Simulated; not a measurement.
# ClNO: vertical energies of changing the electron count, by script

Aim: vertical energies of changing the electron count, for ClNO, run from a script.

Program: an electronic-structure code, driven from Python. Level of theory: r2SCAN/def2-SVPD. These are calculated values, not measurements.

**What is known from experiment.**

Nitrosyl chloride is a bent triatomic molecule in which nitrogen is the central atom, bonded to oxygen and to chlorine. The properties below refer to the gas and are compiled values from reference works.

The Cl–N–O angle is 113.3° in the r0 structure, which is an effective geometry for the ground vibrational level [6]. The rotational constants of that level are A0 = 2.849 cm⁻¹, B0 = 0.191 cm⁻¹ and C0 = 0.179 cm⁻¹ [6]. Since B0 and C0 differ by only 0.012 cm⁻¹ while A0 is some fifteen times larger, the molecule is a near-prolate asymmetric top. Its total dipole moment is 1.9 D [5], and its first ionisation energy is 10.87 ± 0.01 eV [4].

The enthalpy of formation of the gas from the elements is 51.71 kJ/mol at 298.15 K [1]; a second work lists the standard value as 51.7 kJ/mol [3]. For the ideal gas at 0 K it is 12.83 ± 0.2 kcal/mol [2], or about 54 kJ/mol. The difference of about 2 kJ/mol between the two temperatures is in line with the heat contents involved, as the elements together take up slightly more heat on warming than the compound does. Zero-point motion makes the 0 K enthalpy higher, by roughly 0.7 kcal/mol, than the static energy difference between the molecule and its elements.

Sources

[1] a printed reference work, on standard thermodynamic data of inorganic substances
[2] a printed reference work, on enthalpies of formation of small gas molecules
[3] a printed reference work, on standard thermodynamic properties of inorganic substances
[4] a printed reference work, on gas-phase ionization energies and ion thermochemistry of chlorine compounds
[5] a printed reference work, on dielectric and surface properties of inorganic substances
[6] a printed reference work, on rotational constants and geometry of small molecules

The runs below aren't set against these values.

## Step 1: The structure

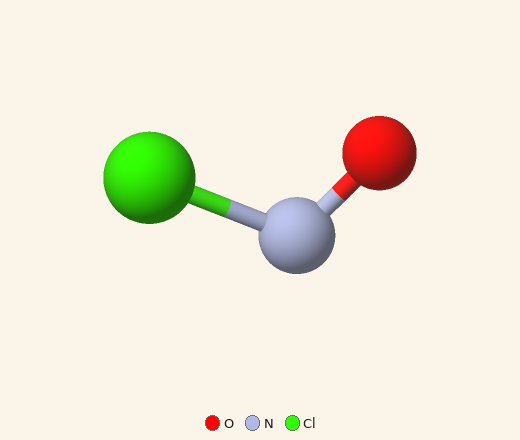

The starting structure, viewed from a chosen angle; oxygen red, nitrogen light blue, chlorine green.

The script holds or builds the structure itself.

## Step 2: The script

Contents of ip.py:

```python
"""Vertical ionisation energy and electron affinity of ClNO."""

import dft as az


def total_energy(molecule, charge=0, unpaired=0):
    calc = (
        molecule.calculation()
        .basis(gaussian="def2-SVPD")
        .functional("r2SCAN")
    )
    if charge:
        calc = calc.charge(charge)
    if unpaired:
        calc = calc.spin("collinear", total=unpaired)
    return calc.run().report["free_energy_ev"]

clno = (
    az.Crystal.molecule()
    .atom("O", (-1.1148, -0.3273, 0.0))
    .atom("N", (-0.2255, 0.5297, 0.0))
    .atom("Cl", (1.3403, -0.2024, 0.0))
)

# delta-SCF style differences, no relaxation
parent = total_energy(clno, 0, 0)
cation = total_energy(clno, 1, 1)
print(f"E(N)   = {parent:.5f} eV")
print(f"E(N-1) = {cation:.5f} eV  (1 unpaired)")
print(f"vertical ionisation energy {cation - parent:.3f} eV")
anion = total_energy(clno, -1, 1)
print(f"E(N+1) = {anion:.5f} eV  (1 unpaired)")
print(f"vertical electron affinity {parent - anion:.3f} eV" + ("" if anion < parent else " (unbound in this basis)"))
print(f"fundamental gap IP - EA = {cation + anion - 2 * parent:.3f} eV")
```

## Step 3: Launch

The run is started by

```sh
python ip.py
```

Output:

```text
E(N)   = -16047.85272 eV
E(N-1) = -16036.39241 eV  (1 unpaired)
vertical ionisation energy 11.460 eV
E(N+1) = -16049.22465 eV  (1 unpaired)
vertical electron affinity 1.372 eV
fundamental gap IP - EA = 10.088 eV
```

Wall time 16 s (1 thread of Arm Neoverse V1, shared host); peak memory 0.21 GiB.

## Step 4: The engine's runs

One row for each of the 3 runs:

```
run           system  unpaired or total moment  energy (eV)  <S²>  SCF cycles  CPU time (s)
  1             ClNO                   not set  -16047.8527  0.00          17           2.3
  2  ClNO, charge +1                         1  -16036.3924  0.76          43           8.5
  3  ClNO, charge -1                         1  -16049.2247  0.76          18           4.2
```

Totals carry meaning only in balanced differences at one level of theory.

## Step 5: Summary of results

| quantity | value |
| --- | --- |
| vertical ionisation energy | 11.460 eV |
| vertical electron affinity | 1.372 eV |
| runs compared | 3 |

In words: The ionisation energy is a difference of two total energies at the neutral geometry. The anion lies below the neutral molecule at this geometry. At this unrelaxed geometry removing an electron costs 11.46 eV and adding one releases 1.37 eV. The geometry is a force-field or estimated start, not a minimum of this method, and the basis set is short of its limit. All parts are taken at fixed geometry, without zero-point energy. At an unrelaxed start these energies can be a whole eV from those at the minimum, and a small affinity can change sign.
